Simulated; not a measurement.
**One shape, several levels: SiH4 (silane)**

Wanted: a comparison of 6 runs (HF/3-21G, BHLYP/6-31G, SVWN5/3-21G, RPA@PBE/3-21G, CCSDT(Q)/3-21G, CCSD(T)/3-21G) of SiH4 (silane). 

The results are computed with an electronic-structure code.

53 further runs of the same task are left out: 2 that didn't finish, 51 set aside as unsound or not needed.

**What is known from experiment.**

All values here are for the gas-phase molecule and come from reference works, so they suit general comparison rather than fine tests. The Si–H bond length is given as 1.480 ± 0.005 Å [3], with 1.479 Å [1] and 1.481 Å [2] beside it.

The vibrational fundamentals include the symmetric stretch ν₁ (a₁) at 2187.0 cm⁻¹, the antisymmetric stretch ν₃ (t₂) at 2190.6 cm⁻¹ and the bend ν₄ (t₂) at 914.2 cm⁻¹ [7]. Anharmonicity puts the observed stretches roughly 80 cm⁻¹ below harmonic frequencies, far more than the gap between the two.

The standard enthalpy of formation of the gas is 34.3 kJ/mol [4]; another compilation gives 8.2 kcal/mol at 298.15 K [6], which is the same value within rounding. Relative to a static reaction energy from solid silicon and H₂, zero-point motion raises the enthalpy by about 20 kJ/mol, and thermal terms at room temperature lower it by about 10 kJ/mol.

The first ionisation energy is 11.00 ± 0.02 eV [10]. This corresponds to the adiabatic threshold; vertical ionisation lies more than 1 eV higher, because the cation distorts strongly from the tetrahedral shape.

For the Si 2p core level, Rydberg series limits in soft X-ray absorption lie at 107.2 eV (2p₃/₂) and 107.8 eV (2p₁/₂) [9]. The difference of 0.6 eV is the spin-orbit splitting. Photoelectron spectroscopy gives a Si 2p binding energy of 107.1 eV [12], slightly below both limits.

Gas-kinetic measurements give Arrhenius activation energies for hydrogen abstraction. For attack by CF₃ they are 4.9 kcal/mol with SiH₄ and 6.0 kcal/mol with SiD₄; for CH₃ they are 6.9 and 8.2 kcal/mol [8]. Deuteration thus raises the activation energy by 1.1 and 1.3 kcal/mol, in the direction expected from the lower zero-point energy of the Si–D bond. These are fitted rate parameters, not classical barrier heights.

The remaining values are less secure. The bend ν₂ (e) is listed at 974.6 cm⁻¹ [7], a little above the usual value of about 970 cm⁻¹. Stretching frequencies of 2180 cm⁻¹ (symmetric) and 2183 cm⁻¹ (antisymmetric) [1] are old and several cm⁻¹ too low. A formation enthalpy of 30.54 kJ/mol [5] is likewise an older figure, below the now usual 34 kJ/mol. The average dipole polarizability of 5.44 × 10⁻²⁴ cm³ [11] is unusually high, the usual value being about 4.8 × 10⁻²⁴ cm³.

Sources

[1] a printed reference work, on XH stretching frequencies of simple hydrides
[2] a printed reference work, on equilibrium geometries of small hydride molecules
[3] a printed reference work, on bond lengths and angles of inorganic molecules
[4] a printed reference work, on standard thermodynamic data of inorganic substances
[5] a printed reference work, on standard thermochemical data of inorganic and organic substances
[6] a printed reference work, on standard thermochemical properties of inorganic compounds
[7] a printed reference work, on vibrational frequencies of small polyatomic molecules
[8] a printed reference work, on gas-phase hydrogen abstraction by radicals from silanes
[9] a printed reference work, on synchrotron absorption and photoionization spectroscopy of molecules
[10] a printed reference work, on ionisation energies of gas-phase atoms and small molecules
[11] a printed reference work, on average electric dipole polarizabilities of molecules
[12] a printed reference work, on core-level binding energies from photoelectron spectroscopy

This is context; the session makes no direct comparison.

### Step 1. The system as given

The species is SiH4 (5 atoms), meant as a singlet with charge 0. SMILES: `[SiH4]`. The H2–Si1 distance was set to 2.969 Å, away from the relaxed value. At this shape a bond of the SMILES string is far longer than usual.

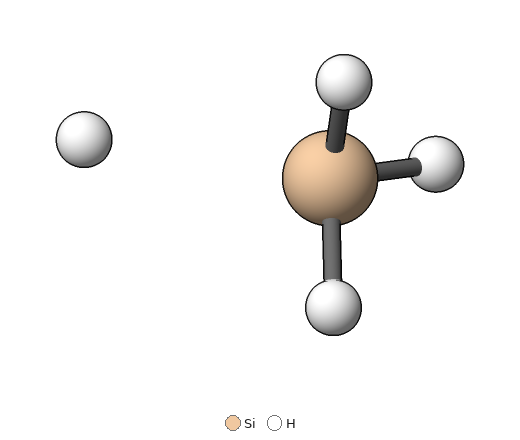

The structure, seen from a chosen angle (silicon light orange, hydrogen white).

### Step 2. A single-point energy at HF/3-21G (run 1)

Input file input.yaml:

```yaml
crystal:
  periodic: [false, false, false]
  atoms:
    - {symbol: Si, position_ang: [-0.967605, 0.688404, -0.891105]}
    - {symbol: H, position_ang: [0.967600, -0.688400, 0.890900]}
    - {symbol: H, position_ang: [-2.298605, 0.733304, -0.235005]}
    - {symbol: H, position_ang: [-1.072705, -0.051896, -2.173605]}
    - {symbol: H, position_ang: [-0.499105, 2.072204, -1.155205]}
basis:
  gaussian: {orbitals: 3-21G.json}
hamiltonian: {xc: hf}
accuracy: high
```

The basis set 3-21G is read from a file made from the Basis Set Exchange's data (not shown).

Launch:

```console
$ dft run input.yaml --threads 1 --pin off --max-ram 2610MiB --events-out events.jsonl --progress --plain --runs-dir runs
```

What it wrote:

```text
Warning: RAYON_NUM_THREADS=1 ignored (pool sized by the plan → 1); use --threads N
Functional definition: HF
  name "HF"
  exchange = exact_x
  correlation = 0
418 factors; integrals over basis functions are off by at most 3.2e-9 eV
mean field evaluation 1: about -7877.8086 eV, gradient 8.8e0 eV
mean field evaluation 2: about -7877.8059 eV, gradient 8.8e0 eV
mean field evaluation 4: about -7878.2415 eV, gradient 9.2e-1 eV
mean field evaluation 8: about -7878.2458 eV, gradient 9.6e-7 eV
mean field -7878.24579501 eV, -289.5201929000 hartree, gradient 6.4e-8 eV, S^2 0.000000; 0 other end points of the search recorded, 0 dependent functions left out
reference -7878.24579501 eV, -289.5201929000 hartree; 9, 9 occupied and 12, 12 virtual orbitals, 418 factors
Total energy: -7878.24579501 eV, -289.5201929000 hartree
```

It took 0.1 s on 1 thread of Arm Neoverse V1, shared host.

### Step 3. The energy at BHLYP/6-31G (run 2)

Input file run.yaml:

```yaml
crystal:
  periodic: [false, false, false]
  atoms:
    - {symbol: Si, position_ang: [-0.967605, 0.688404, -0.891105]}
    - {symbol: H, position_ang: [0.967600, -0.688400, 0.890900]}
    - {symbol: H, position_ang: [-2.298605, 0.733304, -0.235005]}
    - {symbol: H, position_ang: [-1.072705, -0.051896, -2.173605]}
    - {symbol: H, position_ang: [-0.499105, 2.072204, -1.155205]}
basis:
  gaussian: {orbitals: 6-31G}
hamiltonian: {xc: {name: BHLYP}}
accuracy: high
```

Launch:

```console
$ dft run run.yaml --threads 1 --pin off --max-ram 2610MiB --events-out events.jsonl --progress --plain --runs-dir runs
```

What it wrote:

```text
Warning: RAYON_NUM_THREADS=1 ignored (pool sized by the plan → 1); use --threads N
Functional definition: BHLYP
  name "BHLYP"
  parameter a = 0.5
  exchange = (1 - a)*b88_x + a*exact_x
  correlation = lyp_c
477 factors; integrals over basis functions are off by at most 2.6e-9 eV
mean field evaluation 1: about -7936.4214 eV, gradient 4.5e0 eV
mean field evaluation 2: about -7936.4058 eV, gradient 4.3e0 eV
mean field evaluation 4: about -7936.5402 eV, gradient 3.5e-2 eV
mean field evaluation 8: about -7936.5348 eV, gradient 7.7e-4 eV
mean field -7936.53475289 eV, -291.6622725922 hartree, gradient 1.9e-8 eV, S^2 0.000000; 0 other end points of the search recorded, 0 dependent functions left out
reference -7936.53477647 eV, -291.6622734587 hartree; 9, 9 occupied and 12, 12 virtual orbitals, 477 factors
Total energy: -7936.53477647 eV, -291.6622734587 hartree
```

It took 0.86 s on 1 thread of Arm Neoverse V1, shared host.

### Step 4. The energy at SVWN5/3-21G (run 3)

run.yaml, as its differences from that of step 3:

```diff
@@ -9,4 +9,5 @@
 basis:
-  gaussian: {orbitals: 6-31G}
-hamiltonian: {xc: {name: BHLYP}}
+  gaussian: {orbitals: 3-21G.json}
+total_charge: 0
+hamiltonian: {xc: {name: SVWN5}}
 accuracy: high
```

The basis set 3-21G is read from a file made from the Basis Set Exchange's data (not shown).

Launch:

```console
$ dft run run.yaml --threads 1 --pin off --max-ram 2610MiB --events-out events.jsonl --progress --plain --runs-dir runs
```

What it wrote:

```text
Warning: RAYON_NUM_THREADS=1 ignored (pool sized by the plan → 1); use --threads N
Functional definition: SVWN5
  name "SVWN5"
  exchange = slater_x
  correlation = vwn5_c
418 factors; integrals over basis functions are off by at most 3.2e-9 eV
mean field evaluation 1: about -7863.0713 eV, gradient 9.3e0 eV
mean field evaluation 2: about -7859.4252 eV, gradient 2.1e1 eV
mean field evaluation 4: about -7863.4097 eV, gradient 4.0e0 eV
mean field evaluation 8: about -7863.5281 eV, gradient 4.0e-2 eV
mean field evaluation 16: about -7863.5131 eV, gradient 2.0e-6 eV
mean field -7863.51308945 eV, -288.9787759567 hartree, gradient 5.8e-8 eV, S^2 0.000000; 0 other end points of the search recorded, 0 dependent functions left out
reference -7863.51309196 eV, -288.9787760490 hartree; 9, 9 occupied and 12, 12 virtual orbitals, 418 factors
Total energy: -7863.51309196 eV, -288.9787760490 hartree
```

Run time: 0.52 s. Hardware: 1 thread of Arm Neoverse V1, shared host.

Runs 4 to 5 aren't shown in full; the table further down has their settings and results.

### Step 5. The energy at CCSD(T)/3-21G (run 6)

input.yaml, as its differences from that of step 2:

```diff
@@ -9,4 +9,9 @@
 basis:
-  gaussian: {orbitals: 3-21G.json}
-hamiltonian: {xc: hf}
+  gaussian:
+    orbitals: 3-21G.json
+scf:
+  omitted_lower_state_checks: [cluster_reference, increment]
+correlation:
+  method: ccsd_t
+  frozen_orbitals: {H: 0, Si: 5}
 accuracy: high
```

The basis set 3-21G is read from a file made from the Basis Set Exchange's data (not shown).

Launch:

```console
$ dft run input.yaml --threads 1 --pin off --max-ram 2610MiB --events-out events.jsonl --progress --plain --runs-dir runs
```

What it wrote, shortened:

```text
Warning: RAYON_NUM_THREADS=1 ignored (pool sized by the plan → 1); use --threads N
Functional definition: HF
  name "HF"
[...]
418 factors; integrals over basis functions are off by at most 3.2e-9 eV
[...]
mean field -7878.24579501 eV, -289.5201929000 hartree, gradient 6.4e-8 eV, S^2 0.000000; 0 other end points of the search recorded, 0 dependent functions left out; unrestricted orbitals would lower it
5 core orbitals not correlated: weight in the atoms' cores, before any rotation towards them, 1.000 or more for the frozen orbitals, at most 0.000 for the correlated occupied ones
reference -7878.24579501 eV, -289.5201929000 hartree; 4, 4 occupied and 12, 12 virtual orbitals, 418 factors
second order -2.36953560 eV of doubles, -0.00000000 eV of singles
cycle   1  -2.87623816 eV  change   -7.8e-1 eV  update   1.2e-1
[...]
cycle  22  -3.80843832 eV  change   2.8e-10 eV  update  1.9e-10
perturbative correction -0.11180613 eV, -0.0041087997 hartree
WARN: these amplitudes may be one of several solutions (largest doubles amplitude 0.48, level shift 2.14 eV)
Total energy: -7882.16603947 eV, -289.6642592265 hartree
Checks for a lower state left out: cluster_reference, increment
```

Run time: 0.14 s. Hardware: 1 thread of Arm Neoverse V1, shared host.

### Step 6. All runs side by side

| run | level | frozen core orbitals | energy (Eh) | wall time |
| --- | --- | --- | --- | --- |
| 1 | HF/3-21G | – | -289.520193 | 0.1 s |
| 2 | BHLYP/6-31G | – | -291.662273 | 0.86 s |
| 3 | SVWN5/3-21G | – | -288.978776 | 0.52 s |
| 4 | RPA@PBE/3-21G | 5 | -289.704935 | 1.1 s |
| 5 | CCSDT(Q)/3-21G | 5 | -289.664791 | 0.36 s |
| 6 | CCSD(T)/3-21G | 5 | -289.664259 | 0.14 s |

### Step 7. Results

| quantity | value |
| --- | --- |
| run 6: total energy | -289.66426 Eh |
| run 6: correlation energy (5 core orbitals frozen) | -144.1 mEh |
| run 6: (T) correction | -4.11 mEh |
| run 6: T1 diagnostic | 0.033 |

In words: Below the HF energy at the same shape and in the same basis (3-21G): CCSDT(Q) -144.6 mEh; CCSD(T) -144.1 mEh. Totals of different functionals can't be ranked against each other. In run 6 the T1 diagnostic is large, so a single reference may not serve. In runs 4, 5, 6 the log says that unrestricted orbitals would lower the reference, so the values rest on an unstable closed-shell determinant (other closed-shell runs at this shape may share the fault). In runs 1, 2, 3, 4, 6 a closed-shell determinant meets a far-stretched bond, which it describes badly. All runs together took 3.1 s, the longest 1.1 s.
